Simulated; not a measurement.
# r2SCAN/STO-3G run of SOF2 (thionyl fluoride)

Aim: the vertical ionisation energy of SOF2 (thionyl fluoride) at r2SCAN/STO-3G, from 2 runs. 

The calculation is run with an electronic-structure code.

70 further runs of the same task are left out: 9 that didn't finish, 61 set aside as unsound or not needed.

**Experimental background.**

Rotational spectroscopy of the gas gives, in the A-reduction, $A = 8614.8$ MHz, $B = 8356.95$ MHz and $C = 4952.94$ MHz, as compiled in a reference work [4]. These constants include vibrational averaging, which usually leaves them a few tenths of a percent below those of the static equilibrium structure. That difference far exceeds the last digits quoted, so a calculation without vibrational corrections should not be judged by them.

The molecule is pyramidal, with sulfur at the apex. Compiled bond lengths are $141.2$ pm for S–O [1] and $1.585 \pm 0.005$ Å for S–F [2]. The F–S–O angle is $106.8^\circ$ [1] and the F–S–F angle $92.8 \pm 1^\circ$ [2]. A rigid molecule built from these four values, with the most abundant isotopes, reproduces the three rotational constants to roughly $0.1\,\%$. This shows that the figures are mutually consistent, but not that they are independent.

The total dipole moment is $1.63$ D, also a compiled value [3]. By symmetry it lies in the mirror plane that contains the S–O bond.

The F 1s binding energy depends most on an outside calibration. Gas-phase photoelectron spectroscopy with Mg K$\alpha$ radiation puts it at $693.6$ eV, on a scale where F 1s of CHF$_3$ lies at $694.4$ eV [5]. Any revision of that reference moves the value equally. A Hartree–Fock orbital energy omits the relaxation around the core hole and so overestimates the binding energy.

Sources

[1] a printed reference work, on bond angles and electron pair repulsion in molecules
[2] a printed reference work, on bond lengths and angles of inorganic molecules
[3] a printed reference work, on dielectric and dipole properties of inorganic substances
[4] a printed reference work, on rotational and centrifugal distortion constants of asymmetric rotors
[5] a printed reference work, on fluorine core-level binding energies from photoelectron spectroscopy

The runs below aren't set against these values.

### 1 Starting point

SOF2 has 4 atoms, charge 0, and is taken as a singlet. As SMILES, `O=S(F)F`. The shape is that of a PBE0-D4/def2-TZVP optimisation.

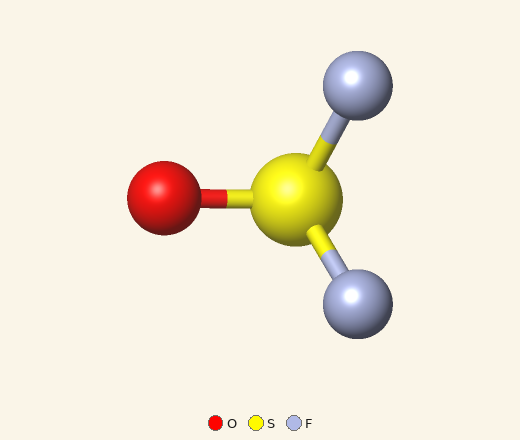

The structure, seen from a chosen angle (oxygen red, sulfur yellow, fluorine light blue).

### 2 A single-point energy at r2SCAN/STO-3G

Input file run.yaml:

```yaml
crystal:
  periodic: [false, false, false]
  atoms:
    - {symbol: O, position_ang: [0.932400, 0.066600, -1.017800]}
    - {symbol: S, position_ang: [-0.151300, -0.426200, -0.245700]}
    - {symbol: F, position_ang: [-1.124400, 0.804200, 0.000400]}
    - {symbol: F, position_ang: [0.343300, -0.444600, 1.263100]}
basis:
  gaussian:
    orbitals: STO-3G
hamiltonian:
  xc: r2scan
accuracy: high
```

On the command line:

```sh
$ dft run run.yaml --threads 1 --pin off --max-ram 2610MiB --events-out events.jsonl --progress --plain --runs-dir runs
```

Output:

```text
Warning: RAYON_NUM_THREADS=1 ignored (pool sized by the plan → 1); use --threads N
Functional definition: r2SCAN
  name "r2SCAN"
  parameter k0 = 0.174
  parameter k1 = 0.065
  parameter a1 = 4.9479
  exchange = r2scan_x(k0 = k0, k1 = k1, a1 = a1)
  correlation = r2scan_c
463 factors; integrals over basis functions are off by at most 2.8e-8 eV
mean field evaluation 1: about -18073.9868 eV, gradient 4.3e1 eV
mean field evaluation 2: about -18002.7091 eV, gradient 1.7e2 eV
mean field evaluation 4: about -18080.3877 eV, gradient 9.2e0 eV
mean field evaluation 8: about -18080.5818 eV, gradient 9.6e-2 eV
mean field evaluation 16: about -18080.5819 eV, gradient 2.4e-7 eV
mean field -18080.58187445 eV, -664.4491284276 hartree, gradient 9.8e-8 eV, S^2 0.000000; 0 other end points of the search recorded, 0 dependent functions left out
reference -18080.58187459 eV, -664.4491284327 hartree; 21, 21 occupied and 3, 3 virtual orbitals, 463 factors
Total energy: -18080.58187459 eV, -664.4491284327 hartree
```

Wall time 3.3 s (1 thread of Arm Neoverse V1, shared host); peak memory 0.14 GiB.

### 3 The doublet cation at the same level

Input file in.yaml:

```yaml
crystal:
  periodic: [false, false, false]
  atoms:
    - {symbol: O, position_ang: [0.932400, 0.066600, -1.017800]}
    - {symbol: S, position_ang: [-0.151300, -0.426200, -0.245700]}
    - {symbol: F, position_ang: [-1.124400, 0.804200, 0.000400]}
    - {symbol: F, position_ang: [0.343300, -0.444600, 1.263100]}
basis:
  gaussian:
    orbitals: STO-3G
total_charge: 1
magnetization:
  spin_polarized: true
  initial_magnetization: 1
hamiltonian:
  xc: {name: r2SCAN}
accuracy: high
```

On the command line:

```sh
$ dft run in.yaml --threads 1 --pin off --max-ram 2610MiB --events-out events.jsonl --progress --plain --runs-dir runs
```

Output, shortened:

```text
Warning: RAYON_NUM_THREADS=1 ignored (pool sized by the plan → 1); use --threads N
[... 7 set-up lines as earlier in the session ...]
463 factors; integrals over basis functions are off by at most 2.8e-8 eV
mean field evaluation 1: about -18063.7763 eV, gradient 3.7e1 eV
mean field evaluation 2: about -18027.7148 eV, gradient 9.1e1 eV
mean field evaluation 4: about -18070.8470 eV, gradient 2.1e1 eV
mean field evaluation 8: about -18073.3075 eV, gradient 1.7e-1 eV
mean field evaluation 16: about -18073.2630 eV, gradient 1.6e-5 eV
mean field evaluation 32: about -18073.0720 eV, gradient 4.2e0 eV
mean field -18073.26301040 eV, -664.1801651346 hartree, gradient 2.1e-8 eV, S^2 0.757773; 2 other end points of the search recorded, 0 dependent functions left out
reference -18073.26301062 eV, -664.1801651427 hartree; 21, 20 occupied and 3, 4 virtual orbitals, 463 factors
Total energy: -18073.26301062 eV, -664.1801651427 hartree
```

It took 7.2 s on 1 thread of Arm Neoverse V1, shared host; peak memory 0.24 GiB.

### 4 Outcome

At r2SCAN/STO-3G:

| quantity | value |
| --- | --- |
| singlet SOF2: total energy | -664.44913 Eh |
| doublet cation: total energy | -664.18017 Eh |
| doublet cation: ⟨S²⟩ | 0.758 |
| vertical ionisation energy (to the doublet cation) | 7.319 eV |

The vertical ionisation energy comes to 7.32 eV (706 kJ/mol). In a minimal basis such a difference can be off by several eV, whatever the method.
